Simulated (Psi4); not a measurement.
# wB97X-D/def2-SVP (density fitting with cc-pvtz-jkfit, sweep point 4) run of GeH3F (fluorogermane)

What is the vertical ionisation energy of GeH3F (fluorogermane) at wB97X-D/def2-SVP (density fitting with cc-pvtz-jkfit, sweep point 4)? The job is set up through a Python script.

Program for the calculation: Psi4 1.11.

4 further runs of the same task are left out: 2 for a known fault of the program, 2 set aside as unsound or not needed.

**What is known from experiment.**

Vibrational spectroscopy of the gas gives all six fundamentals of this C₃ᵥ molecule, here as compiled values. The Ge–H stretches lie at 2120.6 cm⁻¹ (ν₁, a₁) and 2131.8 cm⁻¹ (ν₄, e) [1]. The GeH₃ deformations follow at 859.0 cm⁻¹ (ν₂, a₁) and 874.2 cm⁻¹ (ν₅, e), the Ge–F stretch at 689.1 cm⁻¹ (ν₃, a₁) and the GeH₃ rock at 642.5 cm⁻¹ (ν₆, e) [1]. These are observed fundamentals, so they include anharmonicity. It matters most for the Ge–H stretches, where harmonic wavenumbers lie higher by very roughly 70 cm⁻¹.

Microwave and infrared spectroscopy together give a Ge–F bond length of 1.732 Å in the gas, also a compiled value [2]. Zero-point motion generally makes a bond length derived from rotational constants slightly longer than the equilibrium one, here by perhaps a few thousandths of an ångström.

Photoelectron spectroscopy of the gas gives a compiled vertical ionisation energy of 12.3 eV for the 2e orbital [3]. The label counts valence orbitals only, since an all-electron numbering would also include e orbitals of the germanium core. The matching calculated quantity is the energy difference between cation and neutral molecule, both at the neutral geometry; an adiabatic value would also include the relaxation of the cation.

Sources

[1] a printed reference work, on vibrational frequencies of small polyatomic molecules
[2] a printed reference work, on gas-phase molecular structures, bond lengths and angles
[3] a printed reference work, on photoelectron ionization energies of small inorganic molecules

This is context; the session makes no direct comparison.

## (1) The structure to begin with

GeH3F: 5 atoms, total charge 0, spin state singlet. As SMILES, `[F][GeH3]`. Geometry: relaxed at PBE0-D4/def2-TZVP.

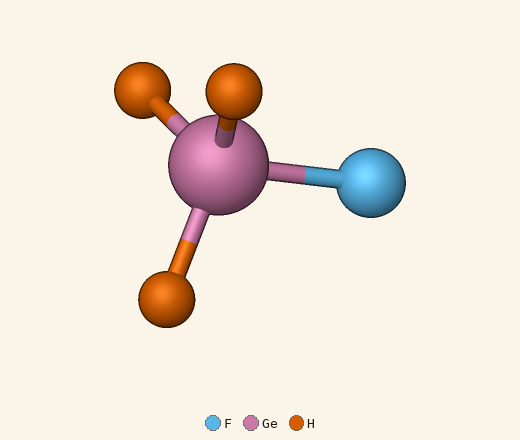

Viewed from a chosen angle; fluorine blue, germanium pink, hydrogen orange.

## (2) A single-point energy at wB97X-D/def2-SVP (density fitting with cc-pvtz-jkfit, sweep point 4)

Input file fgeh3.py:

```python
import psi4

psi4.set_memory('1600 MB')
psi4.set_num_threads(1)
psi4.set_output_file('output.dat', False)

mol = psi4.geometry("""
0 1
F     -1.97759839     0.89629710     2.19623970
Ge     0.12887932    -0.07861261    -0.13757206
H      2.51522547    -0.96753978     1.24457363
H     -1.18637006    -2.22609737    -1.57074035
H      0.61434996     2.23667984    -1.81054660
units bohr
symmetry c1
""")

options = {'puream': True, 'scf_type': 'df', 'dft_radial_points': 99, 'dft_spherical_points': 590, 'df_basis_scf': 'cc-pvtz-jkfit'}
psi4.set_options(options)

e = psi4.energy("wb97x-d/def2-SVP")
print(f'total energy {e:.8f} hartree = {e * 27.211386:.5f} eV')
```

Run with:

```
$ python fgeh3.py
```

output.dat:

```text
[...]
  Running in c1 symmetry.
[...]
  Nuclear repulsion =  126.699030089755894
[...]
  Multiplicity = 1
[...]
  Nalpha       = 22
  Nbeta        = 22
[...]
    Number of basis functions: 61
[...]
   @DF-RKS iter   1: -2177.12004510090901   -2.36100e+00   3.81319e-02 ADIIS/DIIS
[...]
   @DF-RKS iter   8: -2178.36354316496863   -6.61980e-08   7.20779e-07 DIIS
[...]
    Orbital Energies [Eh]
    ---------------------
    Doubly Occupied:
       1A   -398.986171     2A    -49.959303     3A    -44.471372
       4A    -44.470423     5A    -44.470423     6A    -24.770488
       7A     -6.364647     8A     -4.533595     9A     -4.529318
      10A     -4.529317    11A     -1.356404    12A     -1.343124
      13A     -1.343123    14A     -1.339515    15A     -1.339515
      16A     -1.204845    17A     -0.665465    18A     -0.505168
      19A     -0.498110    20A     -0.498103    21A     -0.421877
      22A     -0.421852
[...]
  @DF-RKS Final Energy: -2178.36354316496863
   => Energetics <=
    Nuclear Repulsion Energy =            126.6990300897558939
    One-Electron Energy =               -3287.9068063698123296
    Two-Electron Energy =                1050.1025491554198652
    DFT Exchange-Correlation Energy =     -67.2573189495298323
    Empirical Dispersion Energy =          -0.0009970908025713
    VV10 Nonlocal Energy =                  0.0000000000000000
    Total Energy =                      -2178.3635431649686325
[...]
 Multipole Moments:
 ------------------------------------------------------------------------------------
     Multipole            Electronic (a.u.)      Nuclear  (a.u.)        Total (a.u.)
 ------------------------------------------------------------------------------------
 L = 1.  Multiply by 2.5417464519 to convert [e a0] to [Debye]
 Dipole X            :          0.3144914            0.2320869            0.5465783
 Dipole Y            :         -0.1449806           -0.1077987           -0.2527793
 Dipole Z            :         -0.3488664           -0.2568343           -0.6057008
 Magnitude           :                                                    0.8541186
[...]
```

On the terminal:

```text
total energy -2178.36354316 hartree = -59276.29122 eV
```

Run time: 4.8 s. Hardware: 1 thread of INTEL XEON PLATINUM 8581C at 2.30GHz (Emerald Rapids), shared host; peak memory 0.67 GiB.

## (3) The doublet cation, same level

Input file fgeh3.py:

```python
import psi4

psi4.set_memory(1600000000)
psi4.set_num_threads(1)
psi4.core.set_output_file('run.log', False)

mol = psi4.geometry("""
1 2
F     -1.97759839     0.89629710     2.19623970
Ge     0.12887932    -0.07861261    -0.13757206
H      2.51522547    -0.96753978     1.24457363
H     -1.18637006    -2.22609737    -1.57074035
H      0.61434996     2.23667984    -1.81054660
units bohr
symmetry c1
""")

psi4.set_options({
    'reference': 'uks',
    'puream': True,
    'scf_type': 'df',
    'dft_radial_points': 99,
    'dft_spherical_points': 590,
    'df_basis_scf': 'cc-pvtz-jkfit',
    'maxiter': 150,
})

energy_value, wavefunction = psi4.energy("wb97x-d/def2-SVP", return_wfn=True)
print(f'wb97x-d/def2-SVP energy: {energy_value:.10f} Eh')
for k, v in sorted(psi4.core.scalar_variables().items()):
    print(f'{k:45s} {v:18.10f}')
```

Run with:

```
$ python fgeh3.py
```

run.log:

```text
[...]
  Running in c1 symmetry.
[...]
  Nuclear repulsion =  126.699030089755894
[...]
  Multiplicity = 2
[...]
  Nalpha       = 22
  Nbeta        = 21
[...]
    Number of basis functions: 61
[...]
   @DF-UKS iter   1: -2176.71192559814654   -1.95288e+00   3.80576e-02 ADIIS/DIIS
[...]
   @DF-UKS iter  18: -2177.90950553120229    1.23106e-07   2.32586e-07 DIIS
[...]
   @S^2 Observed:                7.623544851E-01
[...]
    Orbital Energies [Eh]
    ---------------------
    Alpha Occupied:
       1A   -399.285092     2A    -50.258679     3A    -44.771184
       4A    -44.770574     5A    -44.768586     6A    -25.101901
       7A     -6.663404     8A     -4.832438     9A     -4.831584
      10A     -4.824228    11A     -1.656919    12A     -1.645446
      13A     -1.638640    14A     -1.638596    15A     -1.637358
      16A     -1.521765    17A     -0.967048    18A     -0.824895
      19A     -0.811887    20A     -0.791098    21A     -0.754248
      22A     -0.694670
    Alpha Virtual:
      23A     -0.182697    24A     -0.144059    25A     -0.110894
[...]
  @DF-UKS Final Energy: -2177.90950553120229
   => Energetics <=
    Nuclear Repulsion Energy =            126.6990300897558939
    One-Electron Energy =               -3274.7487177883144795
    Two-Electron Energy =                1037.1842619725298391
    DFT Exchange-Correlation Energy =     -67.0430827143707972
    Empirical Dispersion Energy =          -0.0009970908025713
    VV10 Nonlocal Energy =                  0.0000000000000000
    Total Energy =                      -2177.9095055312022851
[...]
 Multipole Moments:
 ------------------------------------------------------------------------------------
     Multipole            Electronic (a.u.)      Nuclear  (a.u.)        Total (a.u.)
 ------------------------------------------------------------------------------------
 L = 1.  Multiply by 2.5417464519 to convert [e a0] to [Debye]
 Dipole X            :          0.5829167            0.2320869            0.8150035
 Dipole Y            :         -0.6490369           -0.1077987           -0.7568356
 Dipole Z            :         -0.4770110           -0.2568343           -0.7338453
 Magnitude           :                                                    1.3325014
[...]
```

On the terminal:

```text
wb97x-d/def2-SVP energy: -2177.9095055312 Eh
CURRENT ENERGY                                  -2177.9095055312
CURRENT REFERENCE ENERGY                        -2177.9095055312
DD SOLVATION ENERGY                                 0.0000000000
DFT FUNCTIONAL TOTAL ENERGY                     -2177.9085084404
DFT TOTAL ENERGY                                -2177.9095055312
DFT VV10 ENERGY                                     0.0000000000
DFT XC ENERGY                                     -67.0430827144
DISPERSION CORRECTION ENERGY                       -0.0009970908
GRID ELECTRONS ALPHA                               21.9999997098
GRID ELECTRONS BETA                                20.9999997503
GRID ELECTRONS TOTAL                               42.9999994601
NUCLEAR REPULSION ENERGY                          126.6990300898
ONE-ELECTRON ENERGY                             -3274.7487177883
PCM POLARIZATION ENERGY                             0.0000000000
PE ENERGY                                           0.0000000000
SCF ITERATION ENERGY                            -2177.9095055312
SCF ITERATIONS                                     18.0000000000
SCF TOTAL ENERGY                                -2177.9095055312
TWO-ELECTRON ENERGY                              1037.1842619725
WB97X-D DISPERSION CORRECTION ENERGY               -0.0009970908
XC GRID RADIAL POINTS                              99.0000000000
XC GRID SPHERICAL POINTS                          590.0000000000
XC GRID TOTAL POINTS                           279270.0000000000
```

It took 11 s on 1 thread of INTEL XEON PLATINUM 8581C at 2.30GHz (Emerald Rapids), shared host; peak memory 0.67 GiB.

## (4) Summary of results

Level: wB97X-D/def2-SVP (density fitting with cc-pvtz-jkfit, sweep point 4).

```
                                          quantity           value
                       singlet GeH3F: total energy  -2178.36354 Eh
                      singlet GeH3F: dipole moment          2.17 D
                        singlet GeH3F: HOMO energy       -11.48 eV
                        singlet GeH3F: LUMO energy         1.98 eV
                      singlet GeH3F: HOMO–LUMO gap        13.46 eV
                  singlet GeH3F: dispersion energy    -2.62 kJ/mol
                      doublet cation: total energy  -2177.90951 Eh
doublet cation: HOMO energy (highest over α and β)       -18.48 eV
 doublet cation: LUMO energy (lowest over α and β)       -13.23 eV
                 doublet cation: dispersion energy    -2.62 kJ/mol
                              doublet cation: ⟨S²⟩           0.762
vertical ionisation energy (to the doublet cation)       12.355 eV
```

In words: Removing an electron at fixed nuclei costs 12.35 eV (1192 kJ/mol). −ε(HOMO) before ionisation, 11.48 eV, is 0.88 eV below this ionisation energy.
